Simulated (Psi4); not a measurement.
# BHLYP/6-311+G(d,p) run of AlCl3 (SMILES Cl[Al](Cl)Cl)

What is the energy change on altering one bond length of AlCl3 at BHLYP/6-311+G**? 

Program for the calculation: Psi4 1.11.

**Experimental background.**

The AlCl₃ monomer is a planar molecule of D₃h symmetry, in which three equivalent polar Al–Cl bonds surround an aluminium atom that is short of an electron pair and therefore readily forms the chlorine-bridged dimer Al₂Cl₆.

For the length of these bonds, one reference work gives 2.063 Å from gas electron diffraction [5] and another gives 206.8 pm (2.068 Å) [4], a difference of 0.005 Å. The electron-diffraction distance is averaged over thermal vibration and so exceeds the equilibrium distance of a static calculation, by roughly 0.01 Å.

The valence orbitals appear in the gas-phase photoelectron spectrum, for which a reference work lists six bands. The first four, at 12.01, 12.47, 12.73 and 13.33 eV, are assigned to chlorine π orbitals, and the last two, at 14.04 and 15.97 eV, to σ-bonding orbitals [3]. This count matches the symmetry: in D₃h the six chlorine π orbitals form four levels, two of them doubly degenerate, and the three σ-bonding orbitals form two levels, one of them doubly degenerate. The π bands span 1.32 eV, and the two σ bands lie 1.93 eV apart.

The enthalpy of formation of the gaseous monomer from the elements is given in compilations as −584.50 kJ/mol [1] and −583.2 kJ/mol [2], which differ by 1.3 kJ/mol. Both refer to one mole of AlCl₃ units as separate molecules, so the energy released on dimerisation is not included.

Sources

[1] a printed reference work, on thermochemical data of aluminium and boron compounds
[2] a printed reference work, on standard thermodynamic data of inorganic compounds
[3] a printed reference work, on photoelectron spectra of gaseous metal halides and oxides
[4] a printed reference work, on bond lengths and angles of period 3 molecules
[5] a printed reference work, on gas-phase structures of small inorganic molecules

This is context; the session makes no direct comparison.

## Step 1: The molecule

AlCl3 has 4 atoms, charge 0, and is taken as a singlet. As SMILES, `Cl[Al](Cl)Cl`. The coordinates come from a PBE0-D4/def2-TZVP relaxation.

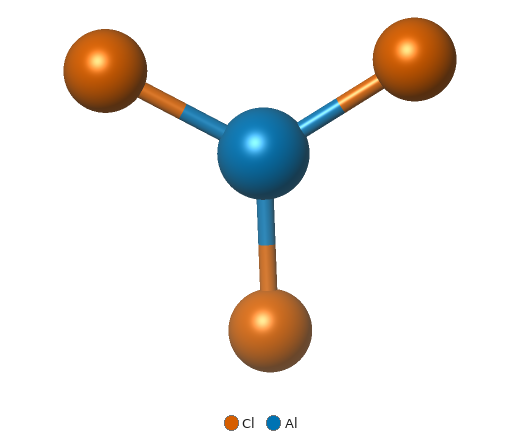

Viewed from a chosen angle; chlorine orange, aluminium blue.

## Step 2: A single-point energy at BHLYP/6-311+G(d,p)

The input, job.inp:

```
memory 2200 mb

molecule molecule1 {
  0 1
  Cl    -1.135050    -0.108440     1.726210
  Al     0.000010     0.000000    -0.000020
  Cl     1.741960    -1.104030    -0.163630
  Cl    -0.606920     1.212480    -1.562570
  units angstrom
  symmetry c1
}

set {
  basis 6-311+G**
  puream true
  e_convergence 1e-09
  d_convergence 1e-08
  scf_type pk
  dft_radial_points 99
  dft_spherical_points 590
}

E, wfn = energy('bhhlyp', return_wfn=True)
```

On the command line:

```sh
psi4 job.inp job.out -n 1
```

job.out:

```text
[...]
  Running in c1 symmetry.
[...]
  Nuclear repulsion =  297.623989262121370
[...]
  Multiplicity = 1
[...]
  Nalpha       = 32
  Nbeta        = 32
[...]
    Number of basis functions: 120
[...]
   @RKS iter   1: -1623.22095816178512   -2.89284e-01   3.45259e-03 ADIIS/DIIS
[...]
   @RKS iter   9: -1623.28435085210594    2.27374e-12   1.53292e-09 DIIS
[...]
    Orbital Energies [Eh]
    ---------------------
    Doubly Occupied:
       1A   -102.823714     2A   -102.823714     3A   -102.823712
       4A    -57.071219     5A     -9.901028     6A     -9.901027
       7A     -9.901016     8A     -7.551482     9A     -7.551481
      10A     -7.551480    11A     -7.548219    12A     -7.548219
      13A     -7.548216    14A     -7.547628    15A     -7.547628
      16A     -7.547626    17A     -4.526137    18A     -2.992830
      19A     -2.989650    20A     -2.989650    21A     -0.963233
      22A     -0.944943    23A     -0.944942    24A     -0.540429
      25A     -0.472653    26A     -0.472651    27A     -0.437012
      28A     -0.419858    29A     -0.419857    30A     -0.412176
      31A     -0.412175    32A     -0.393786
[...]
  @RKS Final Energy: -1623.28435085210594
   => Energetics <=
    Nuclear Repulsion Energy =            297.6239892621213698
    One-Electron Energy =               -2836.8367262459414633
    Two-Electron Energy =                 969.0301412722085388
    DFT Exchange-Correlation Energy =     -53.1017551404944967
    Empirical Dispersion Energy =           0.0000000000000000
    VV10 Nonlocal Energy =                  0.0000000000000000
    Total Energy =                      -1623.2843508521059448
[...]
 Multipole Moments:
 ------------------------------------------------------------------------------------
     Multipole            Electronic (a.u.)      Nuclear  (a.u.)        Total (a.u.)
 ------------------------------------------------------------------------------------
 L = 1.  Multiply by 2.5417464519 to convert [e a0] to [Debye]
 Dipole X            :          0.0000278           -0.0000023            0.0000255
 Dipole Y            :         -0.0000077            0.0000006           -0.0000071
 Dipole Z            :         -0.0000477            0.0000041           -0.0000436
 Magnitude           :                                                    0.0000510
[...]
```

Run time: 17 s. Hardware: 1 thread of AMD EPYC 7R43 (Zen 3), shared host; peak memory 0.73 GiB.

## Step 3: The distorted shape, same level

The input, input.json:

```json
{
  "schema_name": "qcschema_input",
  "schema_version": 1,
  "molecule": {
    "schema_name": "qcschema_molecule",
    "schema_version": 2,
    "symbols": ["Cl", "Al", "Cl", "Cl"],
    "geometry": [-2.46663872, -0.23565641, 3.75132368, 1.89e-05, 0.0, -3.779e-05, 3.29182732, -2.08631433, -0.30921589, -1.14691258, 2.29125513, -2.95282935],
    "molecular_charge": 0,
    "molecular_multiplicity": 1,
    "fix_symmetry": "c1",
    "fix_com": true,
    "fix_orientation": true
  },
  "driver": "energy",
  "model": {
    "method": "bhhlyp",
    "basis": "6-311+G**"
  },
  "keywords": {
    "puream": true,
    "e_convergence": 1e-09,
    "d_convergence": 1e-08,
    "scf_type": "pk",
    "dft_radial_points": 99,
    "dft_spherical_points": 590,
    "scf_properties": ["QUADRUPOLE", "DIPOLE", "LOWDIN_CHARGES"]
  }
}
```

On the command line:

```sh
psi4 --qcschema input.json -n 1 --memory 2200MB
```

stdout:

```text
[...]
  Running in c1 symmetry.
[...]
  Nuclear repulsion =  284.232422078956404
[...]
  Multiplicity = 1
[...]
  Nalpha       = 32
  Nbeta        = 32
[...]
    Number of basis functions: 120
[...]
   @RKS iter   1: -1623.19012209491711   -4.17722e-01   3.52832e-03 DIIS/ADIIS
[...]
   @RKS iter  10: -1623.26279455134409   -8.64020e-12   3.74913e-09 DIIS
[...]
    Orbital Energies [Eh]
    ---------------------
    Doubly Occupied:
       1A   -102.837056     2A   -102.837056     3A   -102.808588
       4A    -57.099200     5A     -9.914073     6A     -9.914066
       7A     -9.882049     8A     -7.564658     9A     -7.564658
      10A     -7.561176    11A     -7.561176    12A     -7.560595
      13A     -7.560595    14A     -7.533241    15A     -7.529033
      16A     -7.528644    17A     -4.549792    18A     -3.016875
      19A     -3.013562    20A     -3.012828    21A     -0.969548
      22A     -0.956684    23A     -0.909998    24A     -0.542302
      25A     -0.479879    26A     -0.455642    27A     -0.441294
      28A     -0.423020    29A     -0.418794    30A     -0.416680
      31A     -0.386872    32A     -0.382046
[...]
  @RKS Final Energy: -1623.26279455134409
   => Energetics <=
    Nuclear Repulsion Energy =            284.2324220789564038
    One-Electron Energy =               -2809.8120934719559045
    Two-Electron Energy =                 955.3809413242836399
    DFT Exchange-Correlation Energy =     -53.0640644826283250
    Empirical Dispersion Energy =           0.0000000000000000
    VV10 Nonlocal Energy =                  0.0000000000000000
    Total Energy =                      -1623.2627945513440864
[...]
 Multipole Moments:
 ------------------------------------------------------------------------------------
     Multipole            Electronic (a.u.)      Nuclear  (a.u.)        Total (a.u.)
 ------------------------------------------------------------------------------------
 L = 1.  Multiply by 2.5417464519 to convert [e a0] to [Debye]
 Dipole X            :          5.7967809           -5.4690620            0.3277190
 Dipole Y            :          0.5534669           -0.5221654            0.0313015
 Dipole Z            :         -8.8156538            8.3172422           -0.4984116
 Magnitude           :                                                    0.5973221
 L = 2.  Multiply by 1.3450342976 to convert [e a0^2] to [Debye ang]
 Quadrupole XX       :       -350.0420854          310.0093165          -40.0327689
 Quadrupole XY       :        153.5545537         -151.5444025            2.0101512
[...]
```

The result, in JSON:

```text
{
 "driver": "energy",
 "model": {
  "method": "bhhlyp",
  "basis": "6-311+G**"
 },
 "success": true,
 "return_result": -1623.262794551344,
 "properties": {
  "calcinfo_nbasis": 120,
  "calcinfo_nmo": 120,
  "calcinfo_nalpha": 32,
  "calcinfo_nbeta": 32,
  "calcinfo_natom": 4,
  "nuclear_repulsion_energy": 284.2324220789564,
  "return_energy": -1623.262794551344,
  "scf_one_electron_energy": -2809.812093471956,
  "scf_two_electron_energy": 955.3809413242836,
  "scf_xc_energy": -53.064064482628325,
  "scf_dipole_moment": [0.3277189890685488, 0.03130148197907234, -0.49841161983618676],
  "scf_total_energy": -1623.262794551344,
  "scf_iterations": 10
 }
}
```

Wall time 17 s (1 thread of AMD EPYC 7R43 (Zen 3), shared host); peak memory 0.72 GiB.

## Step 4: Results

At BHLYP/6-311+G**:

| quantity | value |
| --- | --- |
| first shape: total energy | -1623.28435 Eh |
| first shape: dipole moment | 0.00 D |
| first shape: HOMO energy | -10.72 eV |
| first shape: LUMO energy | -0.94 eV |
| first shape: HOMO–LUMO gap | 9.77 eV |
| distorted shape: total energy | -1623.26279 Eh |
| distorted shape: dipole moment | 1.52 D |
| distorted shape: HOMO energy | -10.40 eV |
| distorted shape: LUMO energy | -1.68 eV |
| distorted shape: HOMO–LUMO gap | 8.72 eV |
| energy change with the Cl1–Al2 bond stretched from 2.069 to 2.379 Å | 0.587 eV |

In words: With the Cl1–Al2 bond stretched from 2.069 to 2.379 Å the energy rises by 0.59 eV (56.6 kJ/mol). The first shape isn't relaxed at this level, so the change isn't measured from a minimum.
